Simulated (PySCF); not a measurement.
# SCS-MP2/aug-cc-pVTZ run of Cl2 (chlorine)

Aim: the energy change on altering one bond length of Cl2 (chlorine) at SCS-MP2/aug-cc-pVTZ, from 2 runs. Input form: a Python script.

The calculation is run with PySCF 2.14.0.

2 further runs of the same task are left out: 2 set aside as unsound or not needed. Runs told in other sessions of the task aren't counted.

**Experimental background.**

Molecular chlorine, $\mathrm{Cl_2}$: measured properties

Chlorine is a diatomic gas under ordinary conditions. The values below are compiled ones from reference works and describe the gaseous molecule.

Spectroscopy gives an equilibrium bond length of $0.1989\ \mathrm{nm}$ [7]. Another compilation has $1.99\ \text{Å}$ [2], and an old value from band spectra is $1.98\ \text{Å}$ [8]. The harmonic constant of the stretching vibration is listed as $559.7\ \mathrm{cm^{-1}}$ [2]. An older spectroscopic value of $564.9\ \mathrm{cm^{-1}}$ [7] is doubtful, since it lies above the usual harmonic constant of about $560\ \mathrm{cm^{-1}}$, and the observed fundamental is lower still.

The spectroscopic dissociation energy $D_0$ is $2.481\ \mathrm{eV}$ [7]. The bond dissociation energy at $298\ \mathrm{K}$, from thermochemical data, is $58.2\ \mathrm{kcal/mol}$ [5], or about $2.5\ \mathrm{eV}$; the same figure is also tabulated simply as the bond energy [6]. The value at $298\ \mathrm{K}$ is expected to exceed $D_0$ by about $0.04\ \mathrm{eV}$, because it includes the thermal enthalpy of the atoms and the molecule. A static calculation without spin-orbit coupling should give a well deeper than $D_0$ by roughly $0.1\ \mathrm{eV}$, about one third of it from zero-point energy and the rest from the spin-orbit lowering of the two free atoms.

The first ionization energy is given as $11.48 \pm 0.01\ \mathrm{eV}$ [1] and as $11.50\ \mathrm{eV}$ [2]. For the electron affinity there are two older values, $2.44\ \mathrm{eV}$ [13] and $2.5\ \mathrm{eV}$ [12]. Both are close to the accepted adiabatic affinity of about $2.4\ \mathrm{eV}$; the vertical affinity is much smaller, as the bond lengthens considerably in the anion.

The mean polarizability volume is $4.50\ \text{Å}^3$ from molar refraction [11]. Other compiled values are $4.6 \times 10^{-30}\ \mathrm{m^3}$ [10] and an older $46.1 \times 10^{-25}\ \mathrm{cm^3}$ [9], which agree with each other at about $4.6\ \text{Å}^3$.

The molar heat capacity of the gas at constant pressure is $34.13\ \mathrm{J\,K^{-1}\,mol^{-1}}$ at $288.15\ \mathrm{K}$ and $1\ \mathrm{atm}$ [4]. At constant volume it is $6.01\ \mathrm{cal\,K^{-1}\,mol^{-1}}$ at room temperature [3], slightly below the usual value of roughly $6.1$ in the same unit.

Sources

[1] a printed reference work, on ionization potentials of molecular species
[2] a printed reference work, on atomic polarizabilities and spectroscopic constants of diatomic molecules
[3] a printed reference work, on kinetic theory and specific heats of gases
[4] a printed reference work, on heat capacities of gases and energy equipartition
[5] a printed reference work, on bond dissociation energies of gaseous molecules
[6] a printed reference work, on lone pairs, electronegativity and diatomic bond energies
[7] a printed reference work, on molecular spectroscopy data for small molecules
[8] a printed reference work, on interatomic potentials and constants of diatomic molecules
[9] a printed reference work, on high-pressure gas chromatography with supercritical mobile phases
[10] a printed reference work, on induced dipole interactions and molecular polarizabilities
[11] a printed reference work, on dipole moments and polarizabilities of small molecules
[12] a printed reference work, on ionization and excitation processes in gas plasmas
[13] a printed reference work, on molecular dipole moments, polarizabilities and electron affinities

The runs below aren't set against these values.

## 1. Starting point

Cl2: 2 atoms, total charge 0, spin state singlet. SMILES: `ClCl`. The shape is that of a GFN2-xTB optimisation.

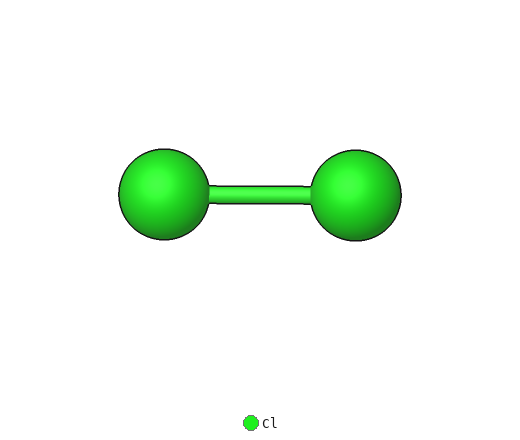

The structure, seen from a chosen angle (chlorine green).

## 2. The energy at SCS-MP2/aug-cc-pVTZ

Input file input.py:

```python
from pyscf import gto, mp

mol = gto.M(
    atom='''
Cl       0.859850      -0.286310       0.440860
Cl      -0.859850       0.286310      -0.440860
''',
    verbose=3,
    max_memory=1860,
    basis='aug-cc-pvtz',
    charge=0,
)

myscf = mol.RHF()
myscf.conv_tol = 1e-10
myscf.kernel()
if not myscf.converged:
    myscf = myscf.newton().run(myscf.mo_coeff, myscf.mo_occ)

pt = mp.MP2(myscf, frozen=10).run()
energy = myscf.e_tot + 1.2 * pt.e_corr_os + pt.e_corr_ss / 3
print('Final energy', energy)
```

Launch:

```
$ OMP_NUM_THREADS=1 python input.py
```

Standard output:

```text
converged SCF energy = -918.999643163857
E(RMP2) = -919.386970377759  E_corr = -0.387327213901576
E(SCS-RMP2) = -919.382057465632  E_corr = -0.382414301774969
Final energy -919.3820574656324
```

It took 2.8 s on 1 thread of Intel Xeon Platinum 8259CL at 2.50GHz (Skylake/Cascade Lake), shared host; peak memory 0.24 GiB.

## 3. The distorted shape at the same level

Input file input.py:

```python
from pyscf import gto, scf, mp

mol = gto.M(
    atom='''
Cl     2.112419    -0.703386     1.083074
Cl    -1.624881     0.541047    -0.833105
''',
    unit='bohr',
    verbose=3,
    basis='aug-cc-pvtz',
    max_memory=1860,
)

myscf = scf.RHF(mol)
myscf.conv_tol = 1e-10
myscf.kernel()
if not myscf.converged:
    myscf = myscf.newton().run(myscf.mo_coeff, myscf.mo_occ)

pt = mp.MP2(myscf, frozen=10).run()
etot = myscf.e_tot + 1.2 * pt.e_corr_os + pt.e_corr_ss / 3
print('Final energy', etot)
```

Launch:

```
$ OMP_NUM_THREADS=1 python input.py
```

Standard output:

```text
converged SCF energy = -918.968924678282
E(RMP2) = -919.362473867581  E_corr = -0.393549189298967
E(SCS-RMP2) = -919.360026653432  E_corr = -0.3911019751499
Final energy -919.3600266534321
```

Run time: 2.8 s. Hardware: 1 thread of Intel Xeon Platinum 8259CL at 2.50GHz (Skylake/Cascade Lake), shared host; peak memory 0.24 GiB.

## 4. Summary of results

Level: SCS-MP2/aug-cc-pVTZ, 10 core orbitals frozen.

```
                                                           quantity          value
                                          first shape: total energy  -919.38206 Eh
                  first shape: dipole moment (Hartree–Fock density)         0.00 D
                   first shape: HOMO energy (Hartree–Fock orbitals)      -12.17 eV
                   first shape: LUMO energy (Hartree–Fock orbitals)        0.49 eV
                 first shape: HOMO–LUMO gap (Hartree–Fock orbitals)       12.66 eV
          first shape: correlation energy (10 core orbitals frozen)     -382.4 mEh
                                      distorted shape: total energy  -919.36003 Eh
              distorted shape: dipole moment (Hartree–Fock density)         0.00 D
               distorted shape: HOMO energy (Hartree–Fock orbitals)      -12.85 eV
               distorted shape: LUMO energy (Hartree–Fock orbitals)       -1.58 eV
             distorted shape: HOMO–LUMO gap (Hartree–Fock orbitals)       11.26 eV
      distorted shape: correlation energy (10 core orbitals frozen)     -391.1 mEh
energy change with the Cl1–Cl2 bond stretched from 2.016 to 2.318 Å       0.599 eV
```

**Reading.** With the Cl1–Cl2 bond stretched from 2.016 to 2.318 Å the energy rises by 0.60 eV (13.8 kcal/mol). The first shape isn't relaxed at this level, so the change isn't measured from a minimum.
